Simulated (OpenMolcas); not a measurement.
# One shape, several levels: PH (SMILES [PH])

Wanted: a comparison of 4 runs (ROHF/3-21G, U-r2SCAN/3-21G, UPBE/3-21G, ROMP2/3-21G) of PH. 

The calculation is run with OpenMolcas 26.06.

**Experimental background.**

The values here are for the free PH radical in the gas phase and its deuterated form PD, all taken from reference works. For the X ³Σ⁻ ground state, an equilibrium P–H bond length of 1.422 Å is tabulated [2]. Rotational analysis of the emission bands of ³¹P²H gives r₀ = 1.429 Å in the same state and 1.461 Å in the excited A ³Π state [3], so the bond lengthens by 0.032 Å on excitation. The r₀ values are effective lengths for the lowest vibrational level and include zero-point motion, which makes them longer than the equilibrium length by roughly 0.01 Å.

The rotational constants B₀, from the electronic emission spectrum, are 8.412 cm⁻¹ (X ³Σ⁻) and 8.025 cm⁻¹ (A ³Π) for ³¹P¹H, and 4.363 and 4.175 cm⁻¹ for the same two states of ³¹P²H [3]. Deuteration nearly halves B₀ because it almost doubles the reduced mass, while the drop from X to A in both isotopologues reflects the longer bond of the excited state. These constants also refer to the lowest vibrational level, and so lie slightly below the equilibrium constants.

The harmonic frequency ωₑ of the ground state is tabulated as 2380 cm⁻¹ [2], but this is an old value, and later measurements give about 2365 cm⁻¹. The electron affinity of the neutral radical is 1.03 eV [1].

Sources

[1] a printed reference work, on molecular dipole moments, polarizabilities and electron affinities
[2] a printed reference work, on ab initio calculations of small molecule properties
[3] a printed reference work, on spectroscopic constants of diatomic molecules

This is context; the session makes no direct comparison.

### 1 The structure to begin with

PH has 2 atoms, charge 0, and is taken as a triplet. SMILES: `[PH]`. Geometry: relaxed at GFN2-xTB.

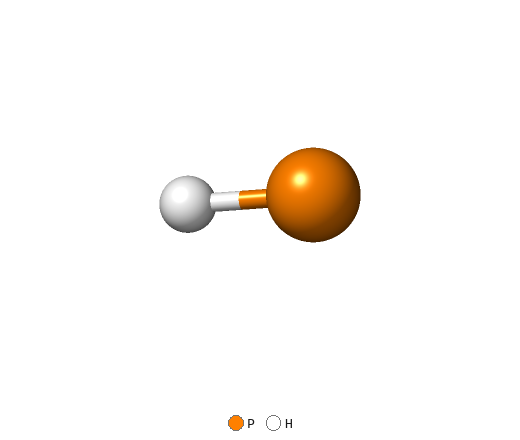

Viewed from a chosen angle; phosphorus orange, hydrogen white.

### 2 A single-point energy at ROHF/3-21G (run 1)

File step1.inp:

```
* HP Hartree-Fock

&GATEWAY
 BasLib=$CurrDir
 Coord
 2
 angstrom
 P        0.000000       0.000000       0.000000
 H        0.000000       0.000000       1.399070
 Basis=3-21G
 Group=NoSym

&SEWARD

&SCF
 UHF
 Spin=3
 PrOrbitals=1 1

&RASSCF
 FileOrb=$Project.UnaOrb
 Spin=3
 Nactel=2 0 0
 Inactive=7
 Ras2=2
 OutOrbitals=Canonical
 OrbListing=Nothing
```

The basis set 3-21G is read from a file made from the Basis Set Exchange's data (not shown).

Command:

```
$ export MOLCAS_MEM=1860
$ pymolcas step1.inp > step1.log
```

The log of the run:

```text
--- Start Module: gateway ---
[...]
--- Stop Module: gateway /rc=_RC_ALL_IS_WELL_ ---
[...]
      Basis functions           15
[...]
--- Start Module: scf ---
[...]
       Convergence after  13 Iterations
[...]
::    Total SCF energy                               -339.5522847637
[...]
      Total spin, S                                     1.0033614798
[...]
--- Stop Module: scf /rc=_RC_ALL_IS_WELL_ ---
--- Start Module: rasscf ---
[...]
      Number of active orbitals                  2
[...]
      Spin quantum number                      1.0
[...]
      Active orbitals                            2
[...]
      Number of CSFs                             1
[...]
      Number of root(s) required                 1
[...]
      Convergence after  7 iterations
[...]
      printout of CI-coefficients larger than  0.05 for root  1
      energy=    -339.549482
      conf/sym  11     Coeff  Weight
             1  uu   1.00000 1.00000
      Natural orbitals and occupation numbers for root  1
      sym 1:   1.000000   1.000000
      ************************************************************************************************************************
      *                                                    Final results                                                     *
[...]
::    RASSCF root number  1 Total energy:   -339.54948198
[...]
      Total electronic charge=   16.000000
      Total            charge=   -0.000000
[...]
      Dipole Moment (debye):
      Origin of the operator (angstrom)=    0.0000    0.0000    0.0441
                   X=  2.7063E-16               Y= -8.9663E-16               Z=  8.6181E-01           Total=  8.6181E-01
      Quadrupole Moment (debye*angstrom):
[...]
--- Stop Module: rasscf /rc=_RC_ALL_IS_WELL_ ---
[...]
```

Wall time 2 s (1 thread of Arm Neoverse V2, shared host); peak memory 0.37 GiB.

### 3 The energy at U-r2SCAN/3-21G (run 2)

File calc.input:

```
&GATEWAY
 BASLIB=$CurrDir
 COORD
 2
 angstrom
 P        0.000000       0.000000       0.000000
 H        0.000000       0.000000       1.399070
 BASIS=3-21G
 GROUP=NoSym

&SEWARD
 GRIDINPUT
 Grid=UltraFine
 End of Grid

&SCF
 UHF
 SPIN=3
 KSDFT=2
 1.0 MGGA_X_R2SCAN
 1.0 MGGA_C_R2SCAN
 THRESHOLDS=1e-10 1e-07 1e-07 1e-05
 PRORBITALS=1 1
```

The basis set 3-21G is read from a file made from the Basis Set Exchange's data (not shown).

Command:

```
$ export MOLCAS_MEM=1860
$ pymolcas calc.input > calc.log
```

The log of the run:

```text
--- Start Module: gateway ---
[...]
--- Stop Module: gateway /rc=_RC_ALL_IS_WELL_ ---
--- Start Module: seward ---
[...]
      Basis functions           15
--- Stop Module: seward /rc=_RC_ALL_IS_WELL_ ---
--- Start Module: scf ---
[...]
       Convergence after  14 Iterations
[...]
::    Total KS-DFT energy                            -340.0857330407
[...]
      Total spin, S                                     1.0016944163
[...]
      Total electronic charge=   16.000000
      Total            charge=   -0.000000
[...]
      Dipole Moment (debye):
      Origin of the operator (angstrom)=    0.0000    0.0000    0.0441
                   X= -2.6438E-16               Y= -1.0860E-15               Z=  9.8400E-01           Total=  9.8400E-01
      Quadrupole Moment (debye*angstrom):
[...]
--- Stop Module: scf /rc=_RC_ALL_IS_WELL_ ---
[...]
```

Run time: 4.2 s. Hardware: 1 thread of Arm Neoverse V2, shared host; peak memory 0.37 GiB.

Run 3 isn't shown in full; the table further down has it.

### 4 The energy at ROMP2/3-21G (run 4)

File calc.inp:

```
* HP ROMP2
>>> EXPORT MOLCAS_PRINT=2

&GATEWAY
 BASLIB=$CurrDir
 COORD
 2
 angstrom
 P        0.000000       0.000000       0.000000
 H        0.000000       0.000000       1.399070
 BASIS=3-21G
 GROUP=NoSym

&SEWARD

&SCF
 UHF
 SPIN=3
 THRESHOLDS=1e-10 1e-07 1e-07 1e-05
 PRORBITALS=1 1

&RASSCF
 FILEORB=$Project.UnaOrb
 SPIN=3
 NACTEL=2 0 0
 INACTIVE=7
 RAS2=2
 OUTORBITALS=Canonical
 ORBLISTING=Nothing

&CASPT2
 IPEA=0.0
 FROZEN=5
```

The basis set 3-21G is read from a file made from the Basis Set Exchange's data (not shown).

Command:

```
$ export MOLCAS_MEM=1860
$ pymolcas calc.inp > calc.log
```

The log of the run:

```text
--- Start Module: gateway ---
[...]
--- Stop Module: gateway /rc=_RC_ALL_IS_WELL_ ---
[...]
      Basis functions           15
[...]
       Convergence after  15 Iterations
[...]
::    Total SCF energy                               -339.5522847637
[...]
      Total spin, S                                     1.0033614836
[...]
--- Start Module: rasscf ---
[...]
      Number of active orbitals                  2
[...]
      Spin quantum number                      1.0
[...]
      Active orbitals                            2
[...]
      Number of CSFs                             1
[...]
      Number of root(s) required                 1
[...]
      Convergence after  7 iterations
[...]
      printout of CI-coefficients larger than  0.05 for root  1
      energy=    -339.549482
      conf/sym  11     Coeff  Weight
             1  uu   1.00000 1.00000
      Natural orbitals and occupation numbers for root  1
      sym 1:   1.000000   1.000000
      ************************************************************************************************************************
      *                                                    Final results                                                     *
[...]
::    RASSCF root number  1 Total energy:   -339.54948198
[...]
      Total electronic charge=   16.000000
      Total            charge=   -0.000000
[...]
      Dipole Moment (debye):
      Origin of the operator (angstrom)=    0.0000    0.0000    0.0441
                   X=  2.7227E-16               Y= -8.9272E-16               Z=  8.6181E-01           Total=  8.6181E-01
      Quadrupole Moment (debye*angstrom):
[...]
--- Stop Module: rasscf /rc=_RC_ALL_IS_WELL_ ---
--- Start Module: caspt2 ---
[...]
 ###    WARNING: User changed nr of frozen orbitals.                         ###
 ###############################################################################
[...]
      E2 (Variational):          -0.0344525064
      Total energy:            -339.5839344828
[...]
      Reference weight:           0.98181
[...]
::    CASPT2 Root  1     Total energy:   -339.58393448
[...]
--- Stop Module: caspt2 /rc=_RC_ALL_IS_WELL_ ---
[...]
```

It took 2.1 s on 1 thread of Arm Neoverse V2, shared host; peak memory 0.37 GiB.

### 5 The series

| run | level | integration grid | SCF convergence threshold | energy (Eh) | dipole moment (D) | wall time |
| --- | --- | --- | --- | --- | --- | --- |
| 1 | ROHF/3-21G | – | – | -339.549482 | 0.86 | 2 s |
| 2 | U-r2SCAN/3-21G | UltraFine | 1e-10 | -340.085733 | 0.98 | 4.2 s |
| 3 | UPBE/3-21G | UltraFine | 1e-10 | -339.965040 | 0.94 | 3.3 s |
| 4 | ROMP2/3-21G | – | 1e-10 | -339.583934 | – | 2.1 s |

### 6 Results

| quantity | value |
| --- | --- |
| run 4: total energy | -339.58393 Eh |

**Reading.** Over runs 1, 2, 3 the dipole moment (its size) runs from 0.86 D (ROHF/3-21G) to 0.98 D (U-r2SCAN/3-21G). Totals of different functionals can't be ranked against each other. All runs together took 12 s, the longest 4.2 s.
